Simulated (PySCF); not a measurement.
# One shape, several levels: GeH3F (fluorogermane)

We compute a comparison of 6 runs (HF/STO-3G, BHLYP/aug-cc-pVDZ, M06-2X/aug-cc-pVDZ, M06-L/aug-cc-pVDZ, SVWN5/aug-cc-pVDZ, r2SCAN/aug-cc-pVDZ) of GeH3F (fluorogermane). 

Program for the calculation: PySCF 2.14.0.

5 further runs of the same task are left out: 2 that didn't finish, 3 set aside as unsound or not needed. Runs told in other sessions of the task aren't counted.

**What is known from experiment.**

Vibrational spectroscopy of the gas gives all six fundamentals of this C₃ᵥ molecule, here as compiled values. The Ge–H stretches lie at 2120.6 cm⁻¹ (ν₁, a₁) and 2131.8 cm⁻¹ (ν₄, e) [1]. The GeH₃ deformations follow at 859.0 cm⁻¹ (ν₂, a₁) and 874.2 cm⁻¹ (ν₅, e), the Ge–F stretch at 689.1 cm⁻¹ (ν₃, a₁) and the GeH₃ rock at 642.5 cm⁻¹ (ν₆, e) [1]. These are observed fundamentals, so they include anharmonicity. It matters most for the Ge–H stretches, where harmonic wavenumbers lie higher by very roughly 70 cm⁻¹.

Microwave and infrared spectroscopy together give a Ge–F bond length of 1.732 Å in the gas, also a compiled value [2]. Zero-point motion generally makes a bond length derived from rotational constants slightly longer than the equilibrium one, here by perhaps a few thousandths of an ångström.

Photoelectron spectroscopy of the gas gives a compiled vertical ionisation energy of 12.3 eV for the 2e orbital [3]. The label counts valence orbitals only, since an all-electron numbering would also include e orbitals of the germanium core. The matching calculated quantity is the energy difference between cation and neutral molecule, both at the neutral geometry; an adiabatic value would also include the relaxation of the cation.

Sources

[1] a printed reference work, on vibrational frequencies of small polyatomic molecules
[2] a printed reference work, on gas-phase molecular structures, bond lengths and angles
[3] a printed reference work, on photoelectron ionization energies of small inorganic molecules

This is context; the session makes no direct comparison.

**1. Starting point**

GeH3F: 5 atoms, total charge 0, spin state singlet. SMILES: `[F][GeH3]`. The coordinates come from a PBE0-D4/def2-TZVP relaxation.

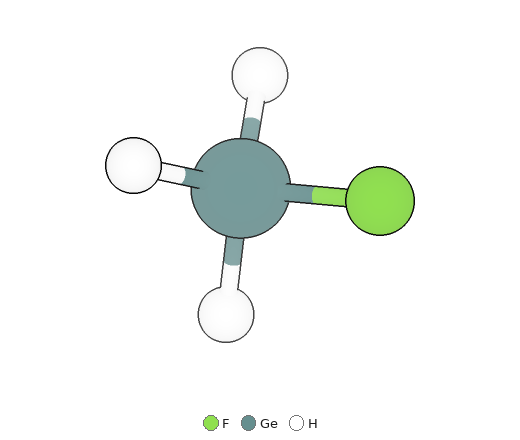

Viewed from a chosen angle; fluorine green, germanium teal, hydrogen white.

**2. The energy at HF/STO-3G (run 1)**

Contents of input.py:

```python
from pyscf import gto, scf

mol = gto.M(
    atom=[
    ('F', (-1.046500, 0.474300, 1.162200)),
    ('Ge', (0.068200, -0.041600, -0.072800)),
    ('H', (1.331000, -0.512000, 0.658600)),
    ('H', (-0.627800, -1.178000, -0.831200)),
    ('H', (0.325100, 1.183600, -0.958100)),
],
    max_memory=1860,
    verbose=4,
    spin=0,
    basis='sto-3g',
)

mf = scf.RHF(mol)
mf.conv_tol = 1e-10
mf.kernel()
if not mf.converged:
    mf = mf.newton().run(mf.mo_coeff, mf.mo_occ)

e_tot = mf.e_tot
print(f'total energy: {e_tot:.8f} hartree')
```

The run is started by

```console
$ OMP_NUM_THREADS=1 python input.py
```

The program printed:

```text
PySCF version 2.14.0

[INPUT] num. atoms = 5
[INPUT] num. electrons = 44
[INPUT] charge = 0
[INPUT] spin (= nelec alpha-beta = 2S) = 0
[INPUT] symmetry False subgroup None
[INPUT] Mole.unit = angstrom
[INPUT] Symbol           X                Y                Z      unit          X                Y                Z       unit  Magmom
[INPUT]  1 F     -1.046500000000   0.474300000000   1.162200000000 AA   -1.977598389357   0.896297100881   2.196239701970 Bohr   0.0
[INPUT]  2 Ge     0.068200000000  -0.041600000000  -0.072800000000 AA    0.128879321695  -0.078612606782  -0.137572061868 Bohr   0.0
[INPUT]  3 H      1.331000000000  -0.512000000000   0.658600000000 AA    2.515225471796  -0.967539775777   1.244573625639 Bohr   0.0
[INPUT]  4 H     -0.627800000000  -1.178000000000  -0.831200000000 AA   -1.186370061002  -2.226097374738  -1.570740354738 Bohr   0.0
[INPUT]  5 H      0.325100000000   1.183600000000  -0.958100000000 AA    0.614349963096   2.236679841035  -1.810546599946 Bohr   0.0

nuclear repulsion = 126.699029995995
number of shells = 14
number of NR pGTOs = 78
number of NR cGTOs = 26
basis = sto-3g
ecp = {}

******** <class 'pyscf.scf.hf.RHF'> ********
method = RHF
initial guess = minao
damping factor = 0
level_shift factor = 0
DIIS = <class 'pyscf.scf.diis.CDIIS'>
diis_start_cycle = 1
diis_space = 8
diis_damp = 0
SCF conv_tol = 1e-10
SCF conv_tol_grad = None
SCF max_cycles = 50
direct_scf = True
direct_scf_tol = 1e-13
Set gradient conv threshold to 1e-05
Initial guess from minao.
init E= -2148.49514132205
  HOMO = -0.590758365432847  LUMO = -0.0443882938917548  gap/eV = 14.86749
cycle= 1 E= -2151.46225424051  delta_E= -2.97  |g|= 0.404  |ddm|= 2.25
  HOMO = -0.243655815720212  LUMO = 0.435494438654033  gap/eV = 18.48062
cycle= 2 E= -2151.53436347526  delta_E= -0.0721  |g|= 0.0619  |ddm|= 0.775
  HOMO = -0.375086762747793  LUMO = 0.438265448198932  gap/eV = 22.13244
cycle= 3 E= -2151.53660619072  delta_E= -0.00224  |g|= 0.0194  |ddm|= 0.131
  HOMO = -0.37425162424166  LUMO = 0.4385366609524  gap/eV = 22.11710
cycle= 4 E= -2151.53691312016  delta_E= -0.000307  |g|= 0.00483  |ddm|= 0.054
  HOMO = -0.37733162073851  LUMO = 0.439027203493111  gap/eV = 22.21426
cycle= 5 E= -2151.53693237908  delta_E= -1.93e-05  |g|= 0.00041  |ddm|= 0.0169
  HOMO = -0.377378926862548  LUMO = 0.439046099384687  gap/eV = 22.21606
cycle= 6 E= -2151.53693248764  delta_E= -1.09e-07  |g|= 4.26e-05  |ddm|= 0.00108
  HOMO = -0.377382688476349  LUMO = 0.439040061068438  gap/eV = 22.21599
cycle= 7 E= -2151.53693248882  delta_E= -1.18e-09  |g|= 9.42e-06  |ddm|= 0.000102
  HOMO = -0.377382983558656  LUMO = 0.439039454141255  gap/eV = 22.21599
cycle= 8 E= -2151.53693248888  delta_E= -6.32e-11  |g|= 9.12e-07  |ddm|= 2.52e-05
  HOMO = -0.377382645365656  LUMO = 0.439039833480877  gap/eV = 22.21599
Extra cycle  E= -2151.53693248888  delta_E= -2.27e-12  |g|= 2.98e-07  |ddm|= 1.6e-06
converged SCF energy = -2151.53693248888
total energy: -2151.53693249 hartree
```

Wall time 0.77 s (1 thread of Arm Neoverse V1, shared host); peak memory 0.099 GiB.

**3. A single-point energy at BHLYP/aug-cc-pVDZ (run 2)**

Contents of input.py:

```python
from pyscf import gto, dft

mol = gto.M(
    atom=[
    ('F', (-1.046500, 0.474300, 1.162200)),
    ('Ge', (0.068200, -0.041600, -0.072800)),
    ('H', (1.331000, -0.512000, 0.658600)),
    ('H', (-0.627800, -1.178000, -0.831200)),
    ('H', (0.325100, 1.183600, -0.958100)),
],
    charge=0,
    max_memory=1860,
    verbose=3,
    spin=0,
    basis='aug-cc-pvdz',
)

mf = dft.RKS(mol)
mf.xc = 'bhandhlyp'
mf.conv_tol = 1e-10
mf.grids.level = 5
mf.kernel()
if not mf.converged:
    mf = mf.newton().run(mf.mo_coeff, mf.mo_occ)

energy = mf.e_tot
print(f'total energy: {energy:.8f} hartree')
```

The run is started by

```console
$ OMP_NUM_THREADS=1 python input.py
```

The program printed:

```text
converged SCF energy = -2178.59294321429
total energy: -2178.59294321 hartree
```

Wall time 11 s (1 thread of Arm Neoverse V1, shared host); peak memory 0.42 GiB.

Run 3 isn't shown in full; the table further down has it.

**4. The energy at M06-L/aug-cc-pVDZ (run 4)**

Contents of job.py:

```python
# [F][GeH3]
from pyscf import gto, dft

system = gto.M(
    atom='''
F     -1.046500     0.474300     1.162200
Ge     0.068200    -0.041600    -0.072800
H      1.331000    -0.512000     0.658600
H     -0.627800    -1.178000    -0.831200
H      0.325100     1.183600    -0.958100
''',
    max_memory=1860,
    basis='aug-cc-pvdz',
    charge=0,
    verbose=3,
)

mf = dft.RKS(system)
mf.xc = 'm06-l'
mf.grids.level = 5
mf.conv_tol = 1e-10
mf.kernel()
if not mf.converged:
    mf = mf.newton().run(mf.mo_coeff, mf.mo_occ)

e_final = mf.e_tot
print('E(%s) = %.9f' % ('M06-L', e_final))
```

The run is started by

```console
$ OMP_NUM_THREADS=1 python job.py
```

The program printed:

```text
converged SCF energy = -2178.58222614664
E(M06-L) = -2178.582226147
```

Wall time 20 s (1 thread of Arm Neoverse V1, shared host); peak memory 0.44 GiB.

Run 5 isn't shown in full; the table further down has it.

**5. The energy at r2SCAN/aug-cc-pVDZ (run 6)**

Contents of calc.py:

```python
# [F][GeH3]
from pyscf import gto, dft

mol = gto.Mole()
mol.atom = [
    ('F', (-1.046500, 0.474300, 1.162200)),
    ('Ge', (0.068200, -0.041600, -0.072800)),
    ('H', (1.331000, -0.512000, 0.658600)),
    ('H', (-0.627800, -1.178000, -0.831200)),
    ('H', (0.325100, 1.183600, -0.958100)),
]
mol.verbose = 3
mol.charge = 0
mol.max_memory = 1860
mol.basis = 'aug-cc-pvdz'
mol.build()

mf = dft.RKS(mol)
mf.xc = 'r2scan'
mf.conv_tol = 1e-10
mf.grids.level = 5
mf.kernel()
if not mf.converged:
    mf = mf.newton().run(mf.mo_coeff, mf.mo_occ)

etot = mf.e_tot
print('Final energy', etot)
```

The run is started by

```console
$ OMP_NUM_THREADS=1 python calc.py
```

The program printed:

```text
converged SCF energy = -2178.59400412142
Final energy -2178.5940041214208
```

It took 20 s on 1 thread of Arm Neoverse V1, shared host; peak memory 0.44 GiB.

**6. All runs side by side**

```csv
run,level,integration grid,energy (Eh),dipole moment (D),HOMO energy (eV),LUMO energy (eV),wall time
1,HF/STO-3G,–,-2151.536932,1.40,-10.27,11.95,0.77 s
2,BHLYP/aug-cc-pVDZ,5,-2178.592943,2.34,-11.10,0.00,11 s
3,M06-2X/aug-cc-pVDZ,5,-2178.619132,2.22,-11.04,-0.09,20 s
4,M06-L/aug-cc-pVDZ,5,-2178.582226,2.18,-8.43,-0.60,20 s
5,SVWN5/aug-cc-pVDZ,5,-2174.830301,2.15,-8.24,-1.55,7.2 s
6,r2SCAN/aug-cc-pVDZ,5,-2178.594004,2.14,-8.56,-0.86,20 s
```

**7. Outcome**

| quantity | value |
| --- | --- |
| run 6: total energy | -2178.59400 Eh |
| run 6: dipole moment | 2.14 D |
| run 6: HOMO energy | -8.56 eV |
| run 6: LUMO energy | -0.86 eV |
| run 6: HOMO–LUMO gap | 7.70 eV |

The dipole moment (its size) runs from 1.40 D (HF/STO-3G) to 2.34 D (BHLYP/aug-cc-pVDZ). The two ends differ in method and basis. The HOMO–LUMO gap runs from 6.69 eV (SVWN5/aug-cc-pVDZ) to 22.22 eV (HF/STO-3G). Totals of different functionals can't be ranked against each other. In run 1 the basis is minimal, so the values are rough. All runs together took 79 s, the longest 20 s.
